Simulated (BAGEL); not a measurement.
# HF/6-31G(d) (density fitting with qzvpp-jkfit, spherical functions) run of SiH2 (SMILES [SiH2])

What is the vertical ionisation energy of SiH2 at HF/6-31G* (density fitting with qzvpp-jkfit, spherical functions)? 

The results are computed with BAGEL 1.2.2.

5 further runs of the same task are left out: 5 set aside as unsound or not needed.

**What is known from experiment.**

Silylene is a bent molecule with a singlet ground state, in which silicon keeps a lone pair of largely s character and binds the two hydrogens mainly through its p orbitals, so that the H–Si–H angle lies close to a right angle. Reference works give this angle as 92.5° [1] and, for the effective r₀ structure, 92.1° [4]; the Si–H bond length is given as 0.1516 nm [1].

The compiled rotational constants of the ground vibrational level are A₀ = 8.096 cm⁻¹, B₀ = 7.021 cm⁻¹ and C₀ = 3.700 cm⁻¹ [4]. Zero-point motion lowers them slightly, by roughly 2% or less, from the constants of the static equilibrium geometry.

The lone pair also governs the lowest singlet excitation, Ã ¹B₁ ← X̃¹A₁, which promotes one of its electrons into the empty out-of-plane p orbital. Laser-induced fluorescence in silane or disilane plasmas uses excitation at 580 nm [5]. This wavelength pumps a single vibronic band, and is neither an absorption maximum nor a vertical excitation energy.

For the energy of forming the molecule from the elements, a reference work gives an enthalpy of 273 ± 2 kJ/mol for the singlet at 298 K [3]. Older compiled values are lower: kinetic work is quoted at 243, 248, 254 ± 5 and 256 ± 5 kJ/mol [1], and another compilation gives 245.2 ± 15 kJ/mol at 298 K [2]. Later work supports a value near 273 kJ/mol, which is therefore the one to set beside a calculation. The comparison requires the singlet state, since the triplet lies well above it. As compiled figures, these values suit a general check of structure and energetics better than a fine test of method.

Sources

[1] a printed reference work, on structures and heats of formation of silylenes
[2] a printed reference work, on heats of formation of free radicals
[3] a printed reference work, on enthalpies of formation of free radicals
[4] a printed reference work, on rotational constants and geometry of small molecules
[5] a printed reference work, on laser-induced fluorescence detection of plasma species

This is context; the session makes no direct comparison.

**1. The molecule**

SiH2 has 3 atoms, charge 0, and is taken as a singlet. As SMILES, `[SiH2]`. The shape is that of a PBE0-D4/def2-TZVP optimisation.

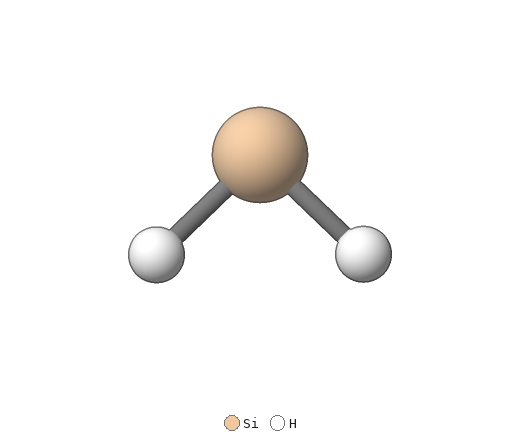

The structure, seen from a chosen angle (silicon light orange, hydrogen white).

**2. The energy at HF/6-31G(d) (density fitting with qzvpp-jkfit, spherical functions)**

input.json reads:

```json
{ "bagel": [

{
  "title": "molecule",
  "basis": "6-31gs.json",
  "df_basis": "qzvpp-jkfit",
  "angstrom": true,
  "geometry": [
    { "atom": "Si", "xyz": [      -0.491200,       0.468600,      -0.213600 ] },
    { "atom": "H", "xyz": [       0.840300,       0.578600,       0.522500 ] },
    { "atom": "H", "xyz": [      -0.349100,      -1.047200,      -0.308900 ] }
  ]
},

{ "title": "hf" },

{ "title": "print", "file": "orbitals.molden", "orbitals": true }

]}
```

The basis set 6-31G* is read from a file made from the Basis Set Exchange's data (not shown).

On the command line:

```sh
$ BAGEL_NUM_THREADS=1 BAGEL input.json > input.out
```

The log of the run:

```text
* using 1 threads per process

  ===============================================================
  ===============================================================

  *** Geometry ***

  { "atom" : "Si", "xyz" : [     -0.928233,      0.885526,     -0.403646 ] },
  { "atom" : "H", "xyz" : [      1.587937,      1.093396,      0.987382 ] },
  { "atom" : "H", "xyz" : [     -0.659703,     -1.978921,     -0.583736 ] },

  Number of auxiliary basis functions:      164

  Since a DF basis is specified, we compute 2- and 3-index integrals:
    o Being stored without compression. Storage requirement is 0.001 GB

  Number of basis functions:       22
  Number of electrons      :       16

    * METHOD: MOLECULE                             0.02

  *** RHF ***

  === Nuclear Repulsion ===
     9.9562460366

      * DIIS with orbital gradients will be used.

  === RHF iteration (6-31gs.json) ===
      0       -289.98447507          0.01037905           0.00
      1       -289.99740078          0.00282837           0.00
      2       -289.99855759          0.00041510           0.00
      3       -289.99859948          0.00009797           0.00
      4       -289.99860264          0.00001560           0.00
      5       -289.99860270          0.00000103           0.00
      6       -289.99860270          0.00000012           0.00
      7       -289.99860270          0.00000003           0.00
      8       -289.99860270          0.00000000           0.00
    * SCF iteration converged.

    * Permanent dipole moment:
           (   -0.107581,     0.102596,    -0.046786) a.u.

    * METHOD: HF                                   0.04

    * METHOD: PRINT                                0.00

  ===============================================================
```

Wall time 0.18 s (1 thread of Arm Neoverse V1, shared host).

**3. The doublet cation at the same level**

hf.json reads:

```json
{ "bagel": [

{
  "title": "molecule",
  "basis": "6-31gs.json",
  "df_basis": "qzvpp-jkfit",
  "angstrom": "true",
  "geometry": [
    { "atom": "Si", "xyz": [      -0.491200,       0.468600,      -0.213600 ] },
    { "atom": "H", "xyz": [       0.840300,       0.578600,       0.522500 ] },
    { "atom": "H", "xyz": [      -0.349100,      -1.047200,      -0.308900 ] }
  ]
},

{
  "title": "uhf",
  "charge": 1,
  "nopen": 1
},

{
  "title": "print",
  "file": "orbitals.molden",
  "orbitals": "true"
}

]}
```

The basis set 6-31G* is read from a file made from the Basis Set Exchange's data (not shown).

On the command line:

```sh
$ BAGEL_NUM_THREADS=1 BAGEL hf.json > hf.out
```

The log of the run:

```text
* using 1 threads per process

  ===============================================================
  ===============================================================

  *** Geometry ***

  { "atom" : "Si", "xyz" : [     -0.928233,      0.885526,     -0.403646 ] },
  { "atom" : "H", "xyz" : [      1.587937,      1.093396,      0.987382 ] },
  { "atom" : "H", "xyz" : [     -0.659703,     -1.978921,     -0.583736 ] },

  Number of auxiliary basis functions:      164

  Since a DF basis is specified, we compute 2- and 3-index integrals:
    o Being stored without compression. Storage requirement is 0.001 GB

  Number of basis functions:       22
  Number of electrons      :       16

    * METHOD: MOLECULE                             0.02

  *** Open-shell HF ***

  === Nuclear Repulsion ===
     9.9562460366

      * DIIS with orbital gradients will be used.

  === UHF iteration (6-31gs.json) ===
      0       -289.63594923          0.03149831           0.00
      1       -289.68476852          0.00839502           0.00
      2       -289.68788609          0.00323878           0.00
      3       -289.68853309          0.00084719           0.00
      4       -289.68857108          0.00011889           0.00
      5       -289.68857232          0.00003359           0.00
      6       -289.68857275          0.00001354           0.00
      7       -289.68857291          0.00000451           0.00
      8       -289.68857294          0.00000203           0.00
      9       -289.68857295          0.00000020           0.00
     10       -289.68857295          0.00000003           0.00
     11       -289.68857295          0.00000001           0.00
    * SCF iteration converged.

    * S^2 (UHF) is 0.7569

    * Permanent dipole moment:
           (    0.233620,    -0.222878,     0.101590) a.u.

    * METHOD: UHF                                  0.05

    * METHOD: PRINT                                0.00

  ===============================================================
```

It took 0.2 s on 1 thread of Arm Neoverse V1, shared host.

**4. What came out**

At HF/6-31G* (density fitting with qzvpp-jkfit, spherical functions):

| quantity | value |
| --- | --- |
| singlet SiH2: total energy | -289.99860 Eh |
| singlet SiH2: dipole moment | 0.40 D |
| singlet SiH2: HOMO energy | -9.19 eV |
| singlet SiH2: LUMO energy | 0.22 eV |
| singlet SiH2: HOMO–LUMO gap | 9.40 eV |
| doublet cation: total energy | -289.68857 Eh |
| doublet cation: ⟨S²⟩ | 0.757 |
| vertical ionisation energy (to the doublet cation) | 8.436 eV |

**Reading.** Removing an electron at fixed nuclei costs 8.44 eV (195 kcal/mol). The negative HOMO energy of the first species, 9.19 eV, lies 0.75 eV above that difference.
